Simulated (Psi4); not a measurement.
**GeH3Cl (chlorogermane) at wB97M-V/def2-TZVP**

Aim: the energy change on altering one bond length of GeH3Cl (chlorogermane) at wB97M-V/def2-TZVP, from 2 runs. 

Program for the calculation: Psi4 1.11.

2 further runs of the same task are left out: 2 that didn't finish.

**What is known from experiment.**

The values here refer to the free GeH₃Cl molecule, a symmetric top of C₃ᵥ symmetry, and all are compiled values from reference works. The Ge–Cl bond length is 2.150 Å, from infrared and microwave spectroscopy of the gas [3]. The total electric dipole moment in the gas phase is 2.13 ± 0.02 D [2].

Vibrational spectroscopy of the gas gives all six fundamentals, three of species a₁ and three doubly degenerate ones of species e. The Ge–H stretches lie at 2121 cm⁻¹ (ν₁, a₁) and 2129.1 cm⁻¹ (ν₄, e) [1]. The GeH₃ deformations follow at 848 cm⁻¹ (ν₂, a₁) and 874.7 cm⁻¹ (ν₅, e), and the GeH₃ rock at 603.9 cm⁻¹ (ν₆, e) [1]. The lowest fundamental, mainly the Ge–Cl stretch, is at 423 cm⁻¹ (ν₃, a₁) [1]. The two Ge–H stretches are thus only about 8 cm⁻¹ apart, with the degenerate one higher, while the two deformations differ by about 27 cm⁻¹ in the same order.

These are observed fundamentals, and anharmonicity places the two Ge–H stretches some tens of cm⁻¹ below the corresponding harmonic frequencies, with much smaller effects expected for the Ge–Cl stretch. The compiled values suit a general check of a calculation better than a fine test.

Sources

[1] a printed reference work, on vibrational frequencies of small polyatomic molecules
[2] a printed reference work, on gas-phase electric dipole moments of inorganic molecules
[3] a printed reference work, on gas-phase molecular structures, bond lengths and angles

The runs below aren't set against these values.

### Step 1. The molecule

GeH3Cl has 5 atoms, charge 0, and is taken as a singlet. SMILES: `[Cl][GeH3]`. The shape is that of a PBE0-D4/def2-TZVP optimisation.

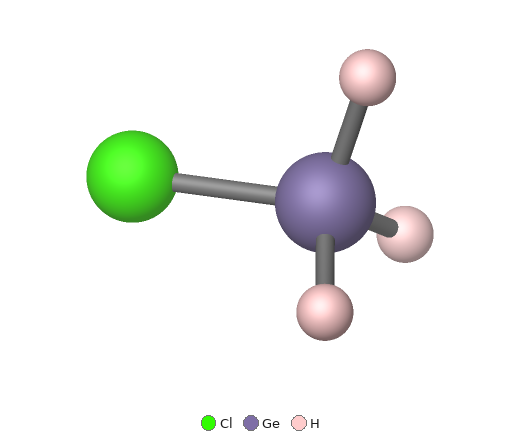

The structure, seen from a chosen angle (chlorine green, germanium purple, hydrogen pink).

### Step 2. The energy at wB97M-V/def2-TZVP

Input file clgeh3.json:

```json
{
 "schema_name": "qcschema_input",
 "schema_version": 1,
 "molecule": {
  "schema_name": "qcschema_molecule",
  "schema_version": 2,
  "symbols": ["Cl", "Ge", "H", "H", "H"],
  "geometry": [-3.54474826, -0.04743213, 1.21188136, 0.30575769, -0.02626719, -0.1145174, 0.30311207, 1.24003828, -2.71761514, 1.16974047, -2.78488939, -0.26569549, 1.86043537, 1.47946658, 1.80790098],
  "molecular_charge": 0,
  "molecular_multiplicity": 1,
  "fix_symmetry": "c1",
  "fix_com": true,
  "fix_orientation": true
 },
 "driver": "energy",
 "model": {
  "method": "wb97m-v",
  "basis": "def2-TZVP"
 },
 "keywords": {
  "puream": true,
  "e_convergence": 1e-09,
  "d_convergence": 1e-08,
  "scf_type": "pk",
  "dft_radial_points": 99,
  "dft_spherical_points": 590
 }
}
```

The run is started by

```bash
psi4 --qcschema clgeh3.json -n 1 --memory 1600MB
```

stdout, shortened:

```text
[...]
  Running in c1 symmetry.
[...]
  Nuclear repulsion =  176.393822154375727
[...]
  Multiplicity = 1
[...]
  Nalpha       = 26
  Nbeta        = 26
[...]
    Number of basis functions: 103
[...]
   @RKS iter   1: -2537.38974379364390   -1.90194e+00   2.92810e-02 ADIIS/DIIS
[...]
   @RKS iter  11: -2538.89851237447056   -2.41016e-11   7.68135e-09 DIIS
[...]
    Orbital Energies [Eh]
    ---------------------
    Doubly Occupied:
       1A   -399.369990     2A   -101.856175     3A    -50.098379
       4A    -44.503132     5A    -44.501766     6A    -44.501765
       7A     -9.629566     8A     -7.332215     9A     -7.326832
      10A     -7.326832    11A     -6.432700    12A     -4.570080
      13A     -4.565683    14A     -4.565683    15A     -1.365463
      16A     -1.362600    17A     -1.362600    18A     -1.359021
      19A     -1.359021    20A     -0.933392    21A     -0.682755
      22A     -0.478270    23A     -0.478260    24A     -0.470229
      25A     -0.405171    26A     -0.405166
[...]
  @RKS Final Energy: -2538.89851237447056
   => Energetics <=
    Nuclear Repulsion Energy =            176.3938221543757265
    One-Electron Energy =               -3883.2727293022098820
    Two-Electron Energy =                1253.2019745765692278
    DFT Exchange-Correlation Energy =     -85.4376494148528565
    Empirical Dispersion Energy =           0.0000000000000000
    VV10 Nonlocal Energy =                  0.2160696116468749
    Total Energy =                      -2538.8985123744705561
[...]
 Multipole Moments:
 ------------------------------------------------------------------------------------
     Multipole            Electronic (a.u.)      Nuclear  (a.u.)        Total (a.u.)
 ------------------------------------------------------------------------------------
 L = 1.  Multiply by 2.5417464519 to convert [e a0] to [Debye]
 Dipole X            :         47.8778793          -47.1431864            0.7346929
 Dipole Y            :          1.7162848           -1.7122808            0.0040040
 Dipole Z            :        -16.0151799           15.7620167           -0.2531632
 Magnitude           :                                                    0.7770980
[...]
```

The result, in JSON:

```text
{
 "driver": "energy",
 "model": {
  "method": "wb97m-v",
  "basis": "def2-TZVP"
 },
 "success": true,
 "return_result": -2538.8985123744706,
 "properties": {
  "calcinfo_nbasis": 103,
  "calcinfo_nmo": 103,
  "calcinfo_nalpha": 26,
  "calcinfo_nbeta": 26,
  "calcinfo_natom": 5,
  "nuclear_repulsion_energy": 176.39382215437573,
  "return_energy": -2538.8985123744706,
  "scf_one_electron_energy": -3883.27272930221,
  "scf_two_electron_energy": 1253.2019745765692,
  "scf_vv10_energy": 0.21606961164687485,
  "scf_xc_energy": -85.43764941485286,
  "scf_dipole_moment": [0.7346928929714522, 0.004004022062481738, -0.2531632149281844],
  "scf_total_energy": -2538.8985123744706,
  "scf_iterations": 11
 }
}
```

Wall time 2.2 min (1 thread of Intel Xeon Platinum 8259CL at 2.50GHz (Skylake/Cascade Lake), shared host); peak memory 0.88 GiB.

### Step 3. The distorted shape

Input file run.py:

```python
import psi4

psi4.set_memory('1600 MB')
psi4.set_num_threads(1)
psi4.core.set_output_file('clgeh3.out', False)

mol = psi4.geometry("""
Cl
Ge 1 2.155134
H 2 1.531843 1 107.11447
H 2 1.531812 3 111.72742 1 117.00925
H 2 3.3701 4 111.72076 3 -125.98986
units angstrom
symmetry c1
""")

options = {'basis': 'def2-TZVP', 'puream': True, 'e_convergence': 1e-09, 'd_convergence': 1e-08, 'scf_type': 'pk', 'dft_radial_points': 99, 'dft_spherical_points': 590}
psi4.set_options(options)

E = psi4.energy("wb97m-v", molecule=mol)
print(f'total energy {E:.8f} hartree = {E * 27.211386:.5f} eV')
for k, v in sorted(psi4.core.scalar_variables().items()):
    print(f'{k:45s} {v:18.10f}')
```

The run is started by

```bash
python run.py
```

clgeh3.out, shortened:

```text
[...]
  Running in c1 symmetry.
[...]
  Nuclear repulsion =  169.187764244260507
[...]
  Multiplicity = 1
[...]
  Nalpha       = 26
  Nbeta        = 26
[...]
    Number of basis functions: 103
[...]
   @RKS iter   1: -2536.78329581801790   -1.65147e+00   3.01953e-02 ADIIS/DIIS
[...]
   @RKS iter  14: -2538.72459646174730    2.72848e-12   2.72674e-09 DIIS
[...]
    Orbital Energies [Eh]
    ---------------------
    Doubly Occupied:
       1A   -399.411948     2A   -101.884836     3A    -50.138340
       4A    -44.543543     5A    -44.542286     6A    -44.541141
       7A     -9.657515     8A     -7.360207     9A     -7.355161
      10A     -7.354456    11A     -6.471654    12A     -4.608925
      13A     -4.606164    14A     -4.602694    15A     -1.403068
      16A     -1.401655    17A     -1.399085    18A     -1.397927
      19A     -1.396565    20A     -0.957601    21A     -0.686954
      22A     -0.502738    23A     -0.494463    24A     -0.452829
      25A     -0.428653    26A     -0.307436
[...]
  @RKS Final Energy: -2538.72459646174730
   => Energetics <=
    Nuclear Repulsion Energy =            169.1877642442605065
    One-Electron Energy =               -3867.2487903685300807
    Two-Electron Energy =                1244.4381951263926567
    DFT Exchange-Correlation Energy =     -85.3184941948863980
    Empirical Dispersion Energy =           0.0000000000000000
    VV10 Nonlocal Energy =                  0.2167287310162388
    Total Energy =                      -2538.7245964617472964
[...]
 Multipole Moments:
 ------------------------------------------------------------------------------------
     Multipole            Electronic (a.u.)      Nuclear  (a.u.)        Total (a.u.)
 ------------------------------------------------------------------------------------
 L = 1.  Multiply by 2.5417464519 to convert [e a0] to [Debye]
 Dipole X            :         -2.4225311            1.5289833           -0.8935478
 Dipole Y            :         -1.3986656            0.8827919           -0.5158737
 Dipole Z            :          1.4561105           -1.1601999            0.2959106
 Magnitude           :                                                    1.0733669
[...]
```

The script printed:

```text
total energy -2538.72459646 hartree = -69082.21494 eV
CURRENT ENERGY                                  -2538.7245964617
CURRENT REFERENCE ENERGY                        -2538.7245964617
DD SOLVATION ENERGY                                 0.0000000000
DFT FUNCTIONAL TOTAL ENERGY                     -2538.7245964617
DFT TOTAL ENERGY                                -2538.7245964617
DFT VV10 ENERGY                                     0.2167287310
DFT XC ENERGY                                     -85.3184941949
GRID ELECTRONS ALPHA                               25.9999998591
GRID ELECTRONS BETA                                25.9999998591
GRID ELECTRONS TOTAL                               51.9999997182
NUCLEAR REPULSION ENERGY                          169.1877642443
ONE-ELECTRON ENERGY                             -3867.2487903685
PCM POLARIZATION ENERGY                             0.0000000000
PE ENERGY                                           0.0000000000
SCF ITERATION ENERGY                            -2538.7245964617
SCF ITERATIONS                                     14.0000000000
SCF TOTAL ENERGY                                -2538.7245964617
TWO-ELECTRON ENERGY                              1244.4381951264
XC GRID RADIAL POINTS                              99.0000000000
XC GRID SPHERICAL POINTS                          590.0000000000
XC GRID TOTAL POINTS                           277425.0000000000
```

Wall time 2.6 min (1 thread of Intel Xeon Platinum 8259CL at 2.50GHz (Skylake/Cascade Lake), shared host); peak memory 0.86 GiB.

### Step 4. Summary of results

Level: wB97M-V/def2-TZVP.

| quantity | value |
| --- | --- |
| first shape: total energy | -2538.89851 Eh |
| first shape: dipole moment | 1.98 D |
| first shape: HOMO energy | -11.03 eV |
| first shape: LUMO energy | 1.63 eV |
| first shape: HOMO–LUMO gap | 12.66 eV |
| distorted shape: total energy | -2538.72460 Eh |
| distorted shape: dipole moment | 2.73 D |
| distorted shape: HOMO energy | -8.37 eV |
| distorted shape: LUMO energy | -2.68 eV |
| distorted shape: HOMO–LUMO gap | 5.68 eV |
| energy change with the Ge2–H5 bond stretched from 1.532 to 3.370 Å | 4.732 eV |

In words: With the Ge2–H5 bond stretched from 1.532 to 3.370 Å the energy rises by 4.73 eV (109 kcal/mol). The first shape isn't relaxed at this level, so the change isn't measured from a minimum. A restricted reference can't describe the breaking bond well at this length.
